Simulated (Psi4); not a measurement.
# AsF3 (arsenic trifluoride) at CCSD(T)/cc-pVDZ

Aim: the energy change on altering one bond length of AsF3 (arsenic trifluoride) at CCSD(T)/cc-pVDZ, from 2 runs. 

Program for the calculation: Psi4 1.11.

10 further runs of the same task are left out: 10 that didn't finish.

**Experimental background.**

Arsenic trifluoride is a pyramidal molecule of C₃ᵥ symmetry. The values below are for the gas and are taken from reference works.

The As–F bond length is given as 1.706 Å [8], as 1.710 Å from electron diffraction and microwave work [7], and, in an older value, as 1.712 ± 0.005 Å [9]. The F–As–F angle is given as 95.8° [5], 95.9°, again from electron diffraction and microwave work [7], and 96.2° [6]. These values span 0.006 Å and 0.4°. A rotational constant of 0.1961011 cm⁻¹ is listed [10]; its size matches B, for rotation about an axis perpendicular to the threefold axis. Arsenic and fluorine each have a single stable isotope, so it refers to one isotopologue.

The vibrational frequencies are 738.5 cm⁻¹ for the symmetric stretch ν₁ (A₁), 336.8 cm⁻¹ for the symmetric bend ν₂ (A₁), 698.8 cm⁻¹ for the degenerate stretch ν₃ (E) and 262.0 cm⁻¹ for the degenerate bend ν₄ (E) [4]. Anharmonicity places observed stretching fundamentals below the harmonic frequencies, here by roughly 1%, which is far more than the last quoted digit.

The electric dipole moment is 2.59 ± 0.05 D [3]. In the ultraviolet photoelectron spectrum the first band, assigned to ionisation from an a₁ orbital, has a vertical energy of 13.00 eV [11].

The enthalpy of formation of the gas from the elements is −187.80 kcal/mol at 298 K and −186.82 kcal/mol at 0 K [2]. An older compilation gives −218.3 kcal/mol at 25 °C [1]; this is about 30 kcal/mol more negative than the usual value, near −188 kcal/mol, and is doubtful. Zero-point energy is greater in the molecule than in the elements from which it forms, so a static reaction energy should be more negative than the 0 K enthalpy, by roughly 2 kcal/mol.

Sources

[1] a printed reference work, on standard heats of formation of inorganic compounds
[2] a printed reference work, on standard thermochemical data for arsenic and barium compounds
[3] a printed reference work, on gas-phase electric dipole moments of inorganic molecules
[4] a printed reference work, on vibrational frequencies of pyramidal inorganic molecules and ions
[5] a printed reference work, on bond angles and electron pair repulsion in molecules
[6] a printed reference work, on shapes of AB3 molecules and bond angles
[7] a printed reference work, on gas-phase structures of small inorganic molecules
[8] a printed reference work, on bond lengths and angles of gas-phase molecules
[9] a printed reference work, on bonding and structure of organoarsenic and organoantimony compounds
[10] a printed reference work, on rotational constants and geometries of four-atomic molecules
[11] a printed reference work, on ultraviolet photoelectron ionization energies of small molecules

The runs below aren't set against these values.

## 1. Starting point

AsF3 has 4 atoms, charge 0, and is taken as a singlet. As SMILES, `F[As](F)F`. The shape is that of a PBE0-D4/def2-TZVP optimisation.

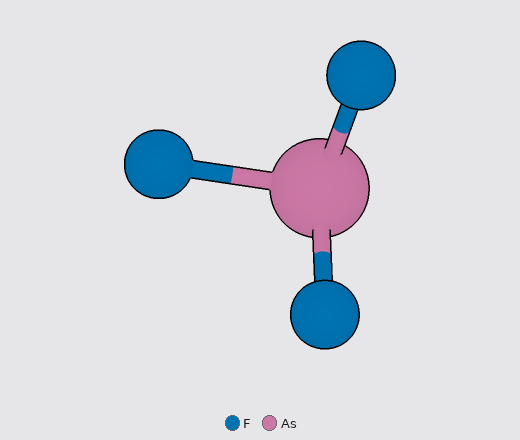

The structure, seen from a chosen angle (fluorine blue, arsenic pink).

## 2. A single-point energy at CCSD(T)/cc-pVDZ

calc.inp

```
memory 2200 mb

molecule molecule1 {
  F     -0.445870     0.395590     1.362650
  As    -0.461950    -0.457240    -0.125630
  F      1.203970    -0.865930    -0.112740
  F     -0.296160     0.927580    -1.124280
  symmetry c1
}

set basis cc-pVDZ
set puream true
set e_convergence 1e-09
set d_convergence 1e-08
set scf_type pk
set num_frozen_docc 12

energy('ccsd(t)')
```

Run with:

```bash
$ psi4 -i calc.inp -o calc.out -n 1
```

calc.out:

```text
Psi4 1.11 release

   => Loading Basis Set <=

    Name: CC-PVDZ
    Role: ORBITAL
    Keyword: BASIS

         ---------------------------------------------------------
                                   SCF
                              RHF Reference
                        1 Threads,   2098 MiB Core
         ---------------------------------------------------------

  ==> Geometry <==

    Molecular point group: c1
    Full point group: C1

    Geometry (in Angstrom), charge = 0, multiplicity = 1:

       Center              X                  Y                   Z               Mass
    ------------   -----------------  -----------------  -----------------  -----------------
         F           -0.250035144547     0.589426715660     1.415908040828    18.998403162730
         AS          -0.266115144547    -0.263403284340    -0.072371959172    74.921594570000
         F            1.399804855453    -0.672093284340    -0.059481959172    18.998403162730
         F           -0.100325144547     1.121416715660    -1.071021959172    18.998403162730

  Running in c1 symmetry.

  Rotational constants: A =      0.19405  B =      0.19405  C =      0.13672 [cm^-1]
  Rotational constants: A =   5817.56072  B =   5817.48530  C =   4098.63825 [MHz]
  Nuclear repulsion =  325.340009706749868

  Charge       = 0
  Multiplicity = 1
  Electrons    = 60
  Nalpha       = 30
  Nbeta        = 30

  ==> Algorithm <==

  SCF Algorithm Type is PK.
  DIIS enabled.
  MOM disabled.
  Fractional occupation disabled.
  Guess Type is SAD.
  Energy threshold   = 1.00e-09
  Density threshold  = 1.00e-08
  Integral threshold = 1.00e-12

  ==> Primary Basis <==

  Basis Set: CC-PVDZ
    Blend: CC-PVDZ
    Number of shells: 29
    Number of basis functions: 69
    Number of Cartesian functions: 74
    Spherical Harmonics?: true
    Max angular momentum: 2

  ==> Integral Setup <==

  Using in-core PK algorithm.
   Calculation information:
      Number of atoms:                   4
      Number of AO shells:              29
      Number of primitives:            156
      Number of atomic orbitals:        74
      Number of basis functions:        69

      Integral cutoff                 1.00e-12
      Number of threads:                 1

  Performing in-core PK
  Using 5834640 doubles for integral storage.
  We computed 92109 shell quartets total.
  Whereas there are 94830 unique shell quartets.

  ==> DiskJK: Disk-Based J/K Matrices <==

    J tasked:                  Yes
    K tasked:                  Yes
    wK tasked:                  No
    Memory [MiB]:             1573
    Schwarz Cutoff:          1E-12

  Minimum eigenvalue in the overlap matrix is 4.3564105725E-02.
  Reciprocal condition number of the overlap matrix is 1.5114588078E-02.
    Using symmetric orthogonalization.

  ==> Pre-Iterations <==

  SCF Guess: Superposition of Atomic Densities via on-the-fly atomic UHF (no occupation information).

   -------------------------
    Irrep   Nso     Nmo
   -------------------------
     A         69      69
   -------------------------
    Total      69      69
   -------------------------

  ==> Iterations <==

                        Total Energy        Delta E     RMS |[F,P]|

   @RHF iter SAD: -2528.06568870847559   -2.52807e+03   0.00000e+00
   @RHF iter   1: -2532.34336348108445   -4.27767e+00   1.21180e-02 ADIIS/DIIS
   @RHF iter   2: -2532.54861896288821   -2.05255e-01   2.03112e-03 ADIIS/DIIS
   @RHF iter   3: -2532.55408707390325   -5.46811e-03   3.07396e-04 ADIIS/DIIS
   @RHF iter   4: -2532.55433976163749   -2.52688e-04   1.42097e-04 ADIIS/DIIS
   @RHF iter   5: -2532.55438087656921   -4.11149e-05   2.58902e-05 DIIS
   @RHF iter   6: -2532.55438281342231   -1.93685e-06   4.52723e-06 DIIS
   @RHF iter   7: -2532.55438294374107   -1.30319e-07   8.69676e-07 DIIS
   @RHF iter   8: -2532.55438294811120   -4.37012e-09   1.85601e-07 DIIS
   @RHF iter   9: -2532.55438294836858   -2.57387e-10   3.69757e-08 DIIS
   @RHF iter  10: -2532.55438294838041   -1.18234e-11   6.20340e-09 DIIS
  Energy and wave function converged.

  ==> Post-Iterations <==

    Orbital Energies [Eh]
    ---------------------

    Doubly Occupied:

       1A   -432.788432     2A    -56.501609     3A    -50.348097
       4A    -50.348097     5A    -50.346927     6A    -26.317395
       7A    -26.317391     8A    -26.317383     9A     -8.201249
      10A     -6.054440    11A     -6.054440    12A     -6.048372
      13A     -2.286570    14A     -2.286570    15A     -2.277605
      16A     -2.277605    17A     -2.273133    18A     -1.635330
      19A     -1.592529    20A     -1.592522    21A     -0.887805
      22A     -0.731062    23A     -0.731060    24A     -0.715624
      25A     -0.678153    26A     -0.678151    27A     -0.643676
      28A     -0.643673    29A     -0.641425    30A     -0.485112

    Virtual:

      31A      0.104841    32A      0.104845    33A      0.218154
      34A      0.435672    35A      0.529585    36A      0.533062
      37A      0.533065    38A      0.675787    39A      0.675788
      40A      0.682025    41A      0.910979    42A      0.910985
      43A      1.471688    44A      1.471693    45A      1.490566
      46A      1.525509    47A      1.525513    48A      1.544090
      49A      1.612171    50A      1.666079    51A      1.666083
      52A      2.408330    53A      2.408332    54A      2.666427
      55A      3.921062    56A      3.933823    57A      3.933826
      58A      3.955709    59A      3.955714    60A      3.956547
      61A      3.957326    62A      3.961732    63A      3.961737
      64A      4.066728    65A      4.066730    66A      4.078248
      67A      4.138907    68A      4.254650    69A      4.254657

    Final Occupation by Irrep:
              A
    DOCC [    30 ]
    NA   [    30 ]
    NB   [    30 ]

  @RHF Final Energy: -2532.55438294838041

   => Energetics <=

    Nuclear Repulsion Energy =            325.3400097067498677
    One-Electron Energy =               -4178.3859126901970740
    Two-Electron Energy =                1320.4915200350671967
    Total Energy =                      -2532.5543829483804075

Computation Completed

Properties will be evaluated at   0.000000,   0.000000,   0.000000 [a0]

Properties computed using the SCF density matrix

 Multipole Moments:

 ------------------------------------------------------------------------------------
     Multipole            Electronic (a.u.)      Nuclear  (a.u.)        Total (a.u.)
 ------------------------------------------------------------------------------------

 L = 1.  Multiply by 2.5417464519 to convert [e a0] to [Debye]
 Dipole X            :         -2.0859771            1.2532689           -0.8327083
 Dipole Y            :         -2.0647543            1.2404974           -0.8242570
 Dipole Z            :         -0.5673284            0.3408356           -0.2264928
 Magnitude           :                                                    1.1933573

 ------------------------------------------------------------------------------------

	total time  =         30 seconds =       0.50 minutes
 MINTS: Wrapper to libmints.

   Calculation information:
      Number of threads:                 1
      Number of atoms:                   4
      Number of AO shells:              29
      Number of SO shells:              29
      Number of primitives:            156
      Number of atomic orbitals:        74
      Number of basis functions:        69

      Number of irreps:                  1
      Integral cutoff                 1.00e-12
      Number of functions per irrep: [  69 ]

 OEINTS: Overlap, kinetic, potential, dipole, and quadrupole integrals
         stored in file 35.

      Computing two-electron integrals...done
      Computed 2725910 non-zero two-electron integrals.
        Stored in file 33.

	Wfn Parameters:
	--------------------
	Wavefunction         = CCSD_T
	Number of irreps     = 1
	Number of MOs        = 69
	Number of active MOs = 57
	AO-Basis             = NONE
	Semicanonical        = false
	Reference            = RHF
	Print Level          = 1

	IRREP	# MOs	# FZDC	# DOCC	# SOCC	# VIRT	# FZVR
	-----	-----	------	------	------	------	------
	 A	   69	    12	    18	    0	    39	    0
	Transforming integrals...
	IWL integrals will be deleted.
	(OO|OO)...
	Presorting SO-basis two-electron integrals.
	Sorting File: SO Ints (nn|nn) nbuckets = 1
	Constructing frozen core operators
	Starting first half-transformation.
	Sorting half-transformed integrals.
	First half integral transformation complete.
	Starting second half-transformation.
	Two-electron integral transformation complete.
	(OO|OV)...
	Starting second half-transformation.
	Two-electron integral transformation complete.
	(OO|VV)...
	Starting second half-transformation.
	Two-electron integral transformation complete.
	(OV|OO)...
	Starting first half-transformation.
	Sorting half-transformed integrals.
	First half integral transformation complete.
	Starting second half-transformation.
	Two-electron integral transformation complete.
	(OV|OV)...
	Starting second half-transformation.
	Two-electron integral transformation complete.
	(OV|VV)...
	Starting second half-transformation.
	Two-electron integral transformation complete.
	(VV|OO)...
	Starting first half-transformation.
	Sorting half-transformed integrals.
	First half integral transformation complete.
	Starting second half-transformation.
	Two-electron integral transformation complete.
	(VV|OV)...
	Starting second half-transformation.
	Two-electron integral transformation complete.
	(VV|VV)...
	Starting second half-transformation.
	Two-electron integral transformation complete.
	Frozen core energy     =  -2545.15682528180059

	Size of irrep 0 of <ab|cd> integrals:      2.313 (MW) /     18.508 (MB)
	Total:                                     2.313 (MW) /     18.508 (MB)

	Size of irrep 0 of <ia|bc> integrals:      1.068 (MW) /      8.542 (MB)
	Total:                                     1.068 (MW) /      8.542 (MB)

	Size of irrep 0 of tijab amplitudes:       0.493 (MW) /      3.942 (MB)
	Total:                                     0.493 (MW) /      3.942 (MB)

	Nuclear Rep. energy          =    325.34000970674987
	SCF energy                   =  -2532.55438294838041
	One-electron energy          =   -579.35992576923650
	Two-electron energy          =    266.62235839591625
	Reference energy             =  -2532.55438294837086

	total time  =          2 seconds =       0.03 minutes
            **************************
            *                        *
            *        CCENERGY        *
            *                        *
            **************************

    Nuclear Rep. energy (wfn)     =  325.340009706749868
    SCF energy          (wfn)     = -2532.554382948380407
    Reference energy    (file100) = -2532.554382948370858

    Input parameters:
    -----------------
    Wave function   =     CCSD_T
    Reference wfn   =     RHF
    Brueckner       =     No
    Memory (Mbytes) =     2200.0
    Maxiter         =     50
    R_Convergence   =     1.0e-07
    E_Convergence   =     1.0e-09
    Restart         =     Yes
    DIIS            =     Yes
    AO Basis        =     NONE
    ABCD            =     NEW
    Cache Level     =     2
    Cache Type      =     LOW
    Print Level     =     1
    Num. of threads =     1
    # Amps to Print =     10
    Print MP2 Amps? =     No
    Analyze T2 Amps =     No
    Print Pair Ener =     No
    Local CC        =     No
    SCS-MP2         =     False
    SCSN-MP2        =     False
    SCS-CCSD        =     False

MP2 correlation energy -0.6849467353784119
                Solving CC Amplitude Equations
                ------------------------------
  Iter             Energy              RMS        T1Diag      D1Diag    New D1Diag    D2Diag
  ----     ---------------------    ---------   ----------  ----------  ----------   --------
     0        -0.684946735378412    0.000e+00    0.000000    0.000000    0.000000    0.128393
     1        -0.672733084104099    8.145e-02    0.010826    0.036976    0.036976    0.147648
     2        -0.688048908761730    3.023e-02    0.010048    0.033839    0.033839    0.156698
     3        -0.692712628359789    1.315e-02    0.012120    0.041878    0.041878    0.162892
     4        -0.692419332501701    2.962e-03    0.012532    0.043471    0.043471    0.163378
     5        -0.692370479525321    1.420e-03    0.012723    0.044389    0.044389    0.163372
     6        -0.692413207038992    4.350e-04    0.012793    0.044723    0.044723    0.163368
     7        -0.692404387514277    1.419e-04    0.012804    0.044776    0.044776    0.163350
     8        -0.692400517413291    4.185e-05    0.012805    0.044785    0.044785    0.163347
     9        -0.692402326822580    1.470e-05    0.012805    0.044785    0.044785    0.163348
    10        -0.692401610744282    4.989e-06    0.012805    0.044785    0.044785    0.163348
    11        -0.692401655741617    1.499e-06    0.012805    0.044784    0.044784    0.163348
    12        -0.692401652472195    5.747e-07    0.012805    0.044784    0.044784    0.163348
    13        -0.692401662059750    2.119e-07    0.012805    0.044784    0.044784    0.163348
    14        -0.692401661190002    8.434e-08    0.012805    0.044784    0.044784    0.163348
    15        -0.692401662847422    2.610e-08    0.012805    0.044784    0.044784    0.163348

    Iterations converged.

    Largest TIA Amplitudes:
             10   0        -0.0367716199
              9   1        -0.0367700508
             14   1         0.0234109682
             15   0         0.0234096554
              8   2        -0.0201352082
             11   2        -0.0196973854
             11   9        -0.0111046688
             17   2         0.0088610519
              9   6         0.0086907021
             10   5         0.0086905381

    Largest TIjAb Amplitudes:
     17  17   0   0        -0.0630918522
     17  17   1   1        -0.0630906175
     17  17   9   9        -0.0264901677
     17  17   2   2        -0.0219672486
     17  17   1   6         0.0194427330
     17  17   6   1         0.0194427330
     17  17   0   5         0.0194425575
     17  17   5   0         0.0194425575
      8  17   0   0         0.0191127982
     17   8   0   0         0.0191127982

    SCF energy       (wfn)                    = -2532.554382948380407
    Reference energy (file100)                = -2532.554382948370858

    Opposite-spin MP2 correlation energy      =   -0.495859085376499
    Same-spin MP2 correlation energy          =   -0.189087650001913
    Singles MP2 correlation energy            =   -0.000000000000000
    MP2 correlation energy                    =   -0.684946735378412
      * MP2 total energy                      = -2533.239329683749474

    Opposite-spin CCSD correlation energy     =   -0.525687779143589
    Same-spin CCSD correlation energy         =   -0.166713883703834
    Singles CCSD correlation energy           =    0.000000000000000
    CCSD correlation energy                   =   -0.692401662847422
      * CCSD total energy                     = -2533.246784611218118

            **************************
            *                        *
            *        CCTRIPLES       *
            *                        *
            **************************

    Wave function   =    CCSD_T
    Reference wfn   =      RHF

    Nuclear Rep. energy (wfn)                =  325.340009706749868
    SCF energy          (wfn)                = -2532.554382948380407
    Reference energy    (file100)            = -2532.554382948370858
    CCSD energy         (file100)            =   -0.692401662847422
    Total CCSD energy   (file100)            = -2533.246784611218118

    Number of ijk index combinations:             1140
    Approx. words needed per explicit thread:          237276
    Number of threads for explicit ijk threading:    1

    MKL num_threads set to 1 for explicit threading.

    (T) energy                                =   -0.013959201280782
      * CCSD(T) total energy                  = -2533.260743812499186

    Psi4 run time: 0:01:26.15
```

Run time: 90 s. Hardware: 1 thread of Intel Xeon at 2.50GHz (Skylake/Cascade Lake), shared host; peak memory 0.43 GiB.

(Part 1 of 2 ends here.)
